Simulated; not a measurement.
# GeH3Cl (chlorogermane) at 6 levels

We compute a comparison of 6 runs (HF/def2-SVP, HF/cc-pVTZ, wB97X/6-31G, B3LYP/6-31G*, PBE0/def2-SVP, B3LYP/pcseg-2) of GeH3Cl (chlorogermane). 

Program for the calculation: unnamed code.

9 further runs of the same task are left out: 2 for a known fault of the program, 2 that didn't finish, 5 set aside as unsound or not needed.

**What is known from experiment.**

The values here refer to the free GeH₃Cl molecule, a symmetric top of C₃ᵥ symmetry, and all are compiled values from reference works. The Ge–Cl bond length is 2.150 Å, from infrared and microwave spectroscopy of the gas [3]. The total electric dipole moment in the gas phase is 2.13 ± 0.02 D [2].

Vibrational spectroscopy of the gas gives all six fundamentals, three of species a₁ and three doubly degenerate ones of species e. The Ge–H stretches lie at 2121 cm⁻¹ (ν₁, a₁) and 2129.1 cm⁻¹ (ν₄, e) [1]. The GeH₃ deformations follow at 848 cm⁻¹ (ν₂, a₁) and 874.7 cm⁻¹ (ν₅, e), and the GeH₃ rock at 603.9 cm⁻¹ (ν₆, e) [1]. The lowest fundamental, mainly the Ge–Cl stretch, is at 423 cm⁻¹ (ν₃, a₁) [1]. The two Ge–H stretches are thus only about 8 cm⁻¹ apart, with the degenerate one higher, while the two deformations differ by about 27 cm⁻¹ in the same order.

These are observed fundamentals, and anharmonicity places the two Ge–H stretches some tens of cm⁻¹ below the corresponding harmonic frequencies, with much smaller effects expected for the Ge–Cl stretch. The compiled values suit a general check of a calculation better than a fine test.

Sources

[1] a printed reference work, on vibrational frequencies of small polyatomic molecules
[2] a printed reference work, on gas-phase electric dipole moments of inorganic molecules
[3] a printed reference work, on gas-phase molecular structures, bond lengths and angles

The runs below aren't set against these values.

## 1. Starting point

GeH3Cl: 5 atoms, total charge 0, spin state singlet. As SMILES, `[Cl][GeH3]`. The shape is that of a PBE0-D4/def2-TZVP optimisation.

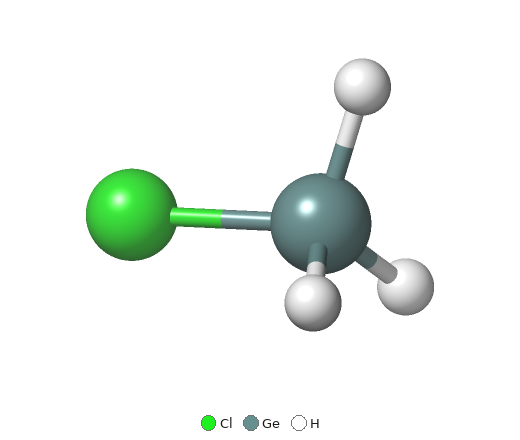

Viewed from a chosen angle; chlorine green, germanium teal, hydrogen white.

## 2. Energy and forces at HF/def2-SVP (run 1)

Input file job.yaml:

```yaml
crystal:
  periodic: [false, false, false]
  atoms:
    - {symbol: Cl, position_ang: [-1.875800, -0.025100, 0.641300]}
    - {symbol: Ge, position_ang: [0.161800, -0.013900, -0.060600]}
    - {symbol: H, position_ang: [0.160400, 0.656200, -1.438100]}
    - {symbol: H, position_ang: [0.619000, -1.473700, -0.140600]}
    - {symbol: H, position_ang: [0.984500, 0.782900, 0.956700]}
basis:
  gaussian:
    orbitals: def2-SVP
total_charge: 0
hamiltonian:
  xc: hf
accuracy: high
output:
  forces: true
  orbitals: {seedname: orbitals}
```

Command:

```bash
$ dft run job.yaml --threads 1 --pin off --max-ram 2610MiB --events-out events.jsonl --progress --plain --runs-dir runs
```

Standard output:

```text
Warning: RAYON_NUM_THREADS=1 ignored (pool sized by the plan → 1); use --threads N
Functional definition: HF
  name "HF"
  exchange = exact_x
  correlation = 0
1288 factors; integrals over basis functions are off by at most 4.2e-9 eV
mean field evaluation 1: about -69013.7932 eV, gradient 1.4e1 eV
mean field evaluation 2: about -69013.8150 eV, gradient 1.4e1 eV
mean field evaluation 4: about -69014.5398 eV, gradient 1.7e0 eV
mean field evaluation 8: about -69014.5481 eV, gradient 1.8e-5 eV
mean field -69014.54809029 eV, -2536.2378625771 hartree, gradient 1.2e-8 eV, S^2 0.000000; 0 other end points of the search recorded, 0 dependent functions left out
the calculation of the forces begins
reference -69014.54809029 eV, -2536.2378625771 hartree; 26, 26 occupied and 39, 39 virtual orbitals, 1288 factors
Total energy: -69014.54809029 eV, -2536.2378625771 hartree
Atom 0 at    -1.875800    -0.025100     0.641300 Å, force    -0.305108    -0.001712     0.104911 eV/Å
Atom 1 at     0.161800    -0.013900    -0.060600 Å, force     0.287526     0.002432    -0.098135 eV/Å
Atom 2 at     0.160400     0.656200    -1.438100 Å, force     0.040605    -0.054381     0.098044 eV/Å
Atom 3 at     0.619000    -1.473700    -0.140600 Å, force     0.003473     0.118382    -0.007708 eV/Å
Atom 4 at     0.984500     0.782900     0.956700 Å, force    -0.026497    -0.064721    -0.097113 eV/Å
Dipole moment:     0.430901     0.002347    -0.148487 e Å
```

It took 3.6 s on 1 thread of Arm Neoverse N1, shared host; peak memory 0.16 GiB.

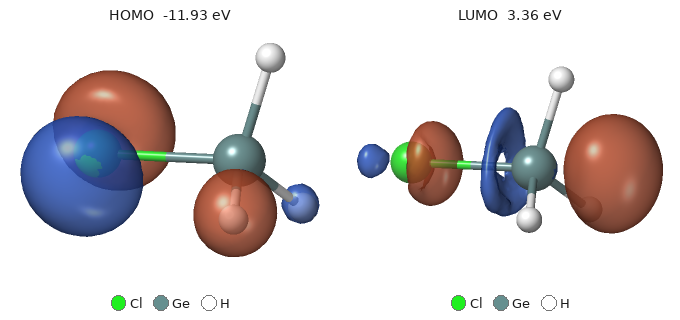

Frontier orbitals of this run, surfaces at ±0.2 Å^-3/2.

## 3. Energy and forces at HF/cc-pVTZ (run 2)

job.yaml, as its differences from that of step 2:

```diff
@@ -1 +1,3 @@
+basis:
+  gaussian: {orbitals: cc-pVTZ}
 crystal:
@@ -8,11 +10,5 @@
     - {symbol: H, position_ang: [0.984500, 0.782900, 0.956700]}
-basis:
-  gaussian:
-    orbitals: def2-SVP
 total_charge: 0
-hamiltonian:
-  xc: hf
+hamiltonian: {xc: hf}
 accuracy: high
-output:
-  forces: true
-  orbitals: {seedname: orbitals}
+output: {forces: true, orbitals: {seedname: orbitals}}
```

Command:

```bash
$ dft run job.yaml --threads 1 --pin off --max-ram 2610MiB --events-out events.jsonl --progress --plain --runs-dir runs
```

Standard output, cut to the lines that bear on the results:

```text
Warning: RAYON_NUM_THREADS=1 ignored (pool sized by the plan → 1); use --threads N
[... 2 set-up lines as earlier in the session ...]
[...]
1899 factors; integrals over basis functions are off by at most 4.4e-9 eV
[...]
mean field -69027.39756577 eV, -2536.7100720913 hartree, gradient 3.2e-8 eV, S^2 0.000000; 0 other end points of the search recorded, 0 dependent functions left out
[...]
reference -69027.39756577 eV, -2536.7100720913 hartree; 26, 26 occupied and 93, 93 virtual orbitals, 1899 factors
Total energy: -69027.39756577 eV, -2536.7100720913 hartree
Atom 0 at    -1.875800    -0.025100     0.641300 Å, force    -0.171207    -0.000975     0.058793 eV/Å
Atom 1 at     0.161800    -0.013900    -0.060600 Å, force     0.213249     0.002012    -0.072560 eV/Å
Atom 2 at     0.160400     0.656200    -1.438100 Å, force     0.012748    -0.042018     0.081901 eV/Å
Atom 3 at     0.619000    -1.473700    -0.140600 Å, force    -0.015824     0.090970     0.000386 eV/Å
Atom 4 at     0.984500     0.782900     0.956700 Å, force    -0.038966    -0.049989    -0.068520 eV/Å
Dipole moment:     0.424184     0.002311    -0.146169 e Å
```

Run time: 17 s. Hardware: 1 thread of Arm Neoverse N1, shared host; peak memory 0.35 GiB.

Runs 3 to 5 aren't shown in full; the table further down has their settings and results.

## 4. Energy and forces at B3LYP/pcseg-2 (run 6)

job.yaml, as its differences from that of step 3:

```diff
@@ -1,3 +1 @@
-basis:
-  gaussian: {orbitals: cc-pVTZ}
 crystal:
@@ -10,5 +8,10 @@
     - {symbol: H, position_ang: [0.984500, 0.782900, 0.956700]}
-total_charge: 0
-hamiltonian: {xc: hf}
+basis:
+  gaussian:
+    orbitals: pcseg-2
+hamiltonian:
+  xc: {name: B3LYP}
+output:
+  forces: true
+  orbitals: {seedname: orbitals}
 accuracy: high
-output: {forces: true, orbitals: {seedname: orbitals}}
```

Command:

```bash
$ dft run job.yaml --threads 1 --pin off --max-ram 2610MiB --events-out events.jsonl --progress --plain --runs-dir runs
```

Standard output, cut to the lines that bear on the results:

```text
Warning: RAYON_NUM_THREADS=1 ignored (pool sized by the plan → 1); use --threads N
Functional definition: B3LYP
  name "B3LYP"
[...]
1909 factors; integrals over basis functions are off by at most 4.5e-9 eV
[...]
mean field -69094.34869977 eV, -2539.1704808850 hartree, gradient 9.0e-9 eV, S^2 0.000000; 0 other end points of the search recorded, 0 dependent functions left out
[...]
reference -69094.34873557 eV, -2539.1704822006 hartree; 26, 26 occupied and 93, 93 virtual orbitals, 1909 factors
Total energy: -69094.34873557 eV, -2539.1704822006 hartree
Atom 0 at    -1.875800    -0.025100     0.641300 Å, force    -0.347302    -0.001940     0.119480 eV/Å
Atom 1 at     0.161800    -0.013900    -0.060600 Å, force     0.332370     0.002606    -0.113705 eV/Å
Atom 2 at     0.160400     0.656200    -1.438100 Å, force     0.007086    -0.003380     0.004378 eV/Å
Atom 3 at     0.619000    -1.473700    -0.140600 Å, force     0.004954     0.006779    -0.002265 eV/Å
Atom 4 at     0.984500     0.782900     0.956700 Å, force     0.002893    -0.004065    -0.007888 eV/Å
Dipole moment:     0.396659     0.002163    -0.136679 e Å
```

It took 27 s on 1 thread of Arm Neoverse N1, shared host; peak memory 0.37 GiB.

## 5. All runs side by side

| run | level | Cartesian functions | energy (Eh) | dipole moment (D) | HOMO energy (eV) | LUMO energy (eV) | wall time |
| --- | --- | --- | --- | --- | --- | --- | --- |
| 1 | HF/def2-SVP | no | -2536.237863 | 2.19 | -11.93 | 3.36 | 3.6 s |
| 2 | HF/cc-pVTZ | no | -2536.710072 | 2.16 | -12.04 | 2.71 | 17 s |
| 3 | wB97X/6-31G | no | -2538.668182 | 3.11 | -11.12 | 1.43 | 25 s |
| 4 | B3LYP/6-31G* (Cartesian functions) | yes | -2538.795672 | 2.21 | -8.38 | -0.61 | 9.9 s |
| 5 | PBE0/def2-SVP | no | -2538.210011 | 1.96 | -8.60 | -0.05 | 8.7 s |
| 6 | B3LYP/pcseg-2 | no | -2539.170482 | 2.02 | -8.54 | -0.74 | 27 s |

## 6. Summary of results

| quantity | value |
| --- | --- |
| run 6: total energy | -2539.17048 Eh |
| run 6: dipole moment | 2.02 D |
| run 6: HOMO energy | -8.54 eV |
| run 6: LUMO energy | -0.74 eV |
| run 6: HOMO–LUMO gap | 7.80 eV |
| run 6: largest force on an atom | 0.367 eV/Å |

What this shows: The dipole moment (its size) runs from 1.96 D (PBE0/def2-SVP) to 3.11 D (wB97X/6-31G). The two ends differ in method and basis. The HOMO–LUMO gap runs from 7.77 eV (B3LYP/6-31G*) to 15.28 eV (HF/def2-SVP). Totals of different functionals can't be ranked against each other. All runs together took 91 s, the longest 27 s.
